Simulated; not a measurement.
# GeH3Br (SMILES [GeH3][Br]): B3LYP/aug-cc-pVDZ

What is the vertical electron affinity of GeH3Br at B3LYP/aug-cc-pVDZ? 

The calculation is run with an electronic-structure code.

50 further runs of the same task are left out: 8 that didn't finish, 42 set aside as unsound or not needed.

**What is known from experiment.**

The values concern the free molecule in the gas phase, which has $C_{3v}$ symmetry and therefore three $a_1$ and three doubly degenerate $e$ fundamentals. A reference work on vibrational spectroscopy gives all six. The Ge–H stretches are at $2116\ \mathrm{cm^{-1}}$ ($\nu_1$, $a_1$) and $2127.0\ \mathrm{cm^{-1}}$ ($\nu_4$, $e$) [1]. The GeH$_3$ deformations follow at $833\ \mathrm{cm^{-1}}$ ($\nu_2$, $a_1$) and $871.4\ \mathrm{cm^{-1}}$ ($\nu_5$, $e$), and the GeH$_3$ rock at $578.1\ \mathrm{cm^{-1}}$ ($\nu_6$, $e$) [1]. The Ge–Br stretch is the lowest, at $305\ \mathrm{cm^{-1}}$ ($\nu_3$, $a_1$) [1]. These are observed fundamentals, not harmonic wavenumbers. The difference matters most for the two Ge–H stretches, where anharmonicity places the fundamental below the harmonic value by some tens of $\mathrm{cm^{-1}}$, more than the separation between the two modes.

For the Ge–Br bond length, one reference work gives $2.297\ \mathrm{Å}$ [2], and another gives $2.299\ \mathrm{Å}$, from microwave and infrared spectroscopy [3]. The two compiled values differ by only $0.002\ \mathrm{Å}$. They serve to check a calculated bond length to about a hundredth of an ångström, but not to decide between methods whose results differ by a few thousandths.

Sources

[1] a printed reference work, on vibrational frequencies of small polyatomic molecules
[2] a printed reference work, on bond lengths, covalent radii and electronegativity differences
[3] a printed reference work, on gas-phase molecular structures, bond lengths and angles

The runs below aren't set against these values.

## Step 1: The system as given

The species is GeH3Br (5 atoms), meant as a singlet with charge 0. SMILES: `[GeH3][Br]`. The shape is that of a PBE0-D4/def2-TZVP optimisation.

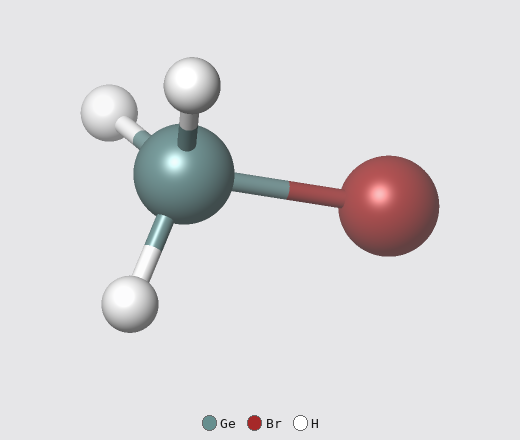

Viewed from a chosen angle; germanium teal, bromine red, hydrogen white.

## Step 2: A single-point energy at B3LYP/aug-cc-pVDZ

Input file molecule.yaml:

```yaml
crystal:
  periodic: [false, false, false]
  atoms:
    - {symbol: Ge, position_ang: [0.139040, 0.013690, -0.129150]}
    - {symbol: Br, position_ang: [-1.548450, -0.152490, 1.438270]}
    - {symbol: H, position_ang: [0.128210, 1.452190, -0.655100]}
    - {symbol: H, position_ang: [-0.172230, -0.995930, -1.238090]}
    - {symbol: H, position_ang: [1.453450, -0.317450, 0.584070]}
basis:
  gaussian: {orbitals: aug-cc-pVDZ}
hamiltonian: {xc: {name: B3LYP}}
accuracy: high
output: {orbitals: {seedname: orbitals}}
```

Command:

```console
$ dft run molecule.yaml --threads 1 --pin off --max-ram 3480MiB --events-out events.jsonl --progress --plain --runs-dir runs
```

What it wrote:

```text
Warning: RAYON_NUM_THREADS=1 ignored (pool sized by the plan → 1); use --threads N
Functional definition: B3LYP
  name "B3LYP"
  parameter a0 = 0.2
  parameter ax = 0.72
  parameter ac = 0.81
  exchange = (1 - a0 - ax)*slater_x + ax*b88_x + a0*exact_x
  correlation = (1 - ac)*vwn_rpa_c + ac*lyp_c
1965 factors; integrals over basis functions are off by at most 4.5e-9 eV
mean field evaluation 1: about -126614.4837 eV, gradient 1.1e1 eV
mean field evaluation 2: about -126614.8026 eV, gradient 4.9e0 eV
mean field evaluation 4: about -126614.8606 eV, gradient 2.6e-1 eV
mean field evaluation 8: about -126614.8834 eV, gradient 3.6e-3 eV
mean field evaluation 16: about -126614.8834 eV, gradient 4.3e-7 eV
mean field -126614.88336477 eV, -4653.0111410050 hartree, gradient 2.1e-8 eV, S^2 0.000000; 0 other end points of the search recorded, 0 dependent functions left out
reference -126614.88340701 eV, -4653.0111425572 hartree; 35, 35 occupied and 64, 64 virtual orbitals, 1965 factors
Total energy: -126614.88340701 eV, -4653.0111425572 hartree
```

It took 13 s on 1 thread of Arm Neoverse V1, shared host; peak memory 0.37 GiB.

## Step 3: The doublet anion at the same level

Input file input.yaml:

```yaml
crystal:
  periodic: [false, false, false]
  atoms:
    - {symbol: Ge, position_ang: [0.139040, 0.013690, -0.129150]}
    - {symbol: Br, position_ang: [-1.548450, -0.152490, 1.438270]}
    - {symbol: H, position_ang: [0.128210, 1.452190, -0.655100]}
    - {symbol: H, position_ang: [-0.172230, -0.995930, -1.238090]}
    - {symbol: H, position_ang: [1.453450, -0.317450, 0.584070]}
basis:
  gaussian: {orbitals: aug-cc-pVDZ}
output: {orbitals: {seedname: orbitals}}
hamiltonian: {xc: {name: B3LYP}}
magnetization: {spin_polarized: true, initial_magnetization: 1}
accuracy: high
total_charge: -1
```

Command:

```console
$ dft run input.yaml --threads 1 --pin off --max-ram 3480MiB --events-out events.jsonl --progress --plain --runs-dir runs
```

What it wrote, shortened:

```text
Warning: RAYON_NUM_THREADS=1 ignored (pool sized by the plan → 1); use --threads N
[... 7 set-up lines as earlier in the session ...]
1966 factors; integrals over basis functions are off by at most 4.5e-9 eV
mean field evaluation 1: about -126612.9073 eV, gradient 1.6e1 eV
mean field evaluation 2: about -126612.1433 eV, gradient 1.9e1 eV
mean field evaluation 4: about -126614.6147 eV, gradient 7.7e-1 eV
mean field evaluation 8: about -126614.6636 eV, gradient 5.9e-2 eV
mean field evaluation 16: about -126614.6648 eV, gradient 2.1e-3 eV
mean field evaluation 32: about -126614.6648 eV, gradient 3.5e-7 eV
mean field -126614.66483936 eV, -4653.0031103443 hartree, gradient 4.9e-8 eV, S^2 0.750394; 7 other end points of the search recorded, 0 dependent functions left out
reference -126614.66486680 eV, -4653.0031113526 hartree; 36, 35 occupied and 63, 64 virtual orbitals, 1966 factors
Total energy: -126614.66486680 eV, -4653.0031113526 hartree
```

Run time: 47 s. Hardware: 1 thread of Arm Neoverse V1, shared host; peak memory 0.66 GiB.

## Step 4: Summary of results

At B3LYP/aug-cc-pVDZ:

| quantity | value |
| --- | --- |
| singlet GeH3Br: total energy | -4653.01114 Eh |
| singlet GeH3Br: HOMO energy | -8.00 eV |
| singlet GeH3Br: LUMO energy | -1.22 eV |
| singlet GeH3Br: HOMO–LUMO gap | 6.79 eV |
| doublet anion: total energy | -4653.00311 Eh |
| doublet anion: HOMO energy (highest over α and β) | 1.50 eV |
| doublet anion: LUMO energy (lowest over α and β) | 2.52 eV |
| doublet anion: ⟨S²⟩ | 0.750 |
| vertical electron affinity (to the doublet anion) | -0.219 eV |

In words: The anion lies 0.22 eV (5.0 kcal/mol) above the neutral: the electron isn't bound at this level, and such a value depends on the basis. The HOMO (doublet anion) lies at positive energy, 1.50 eV; only total energies tell whether the electron is bound.
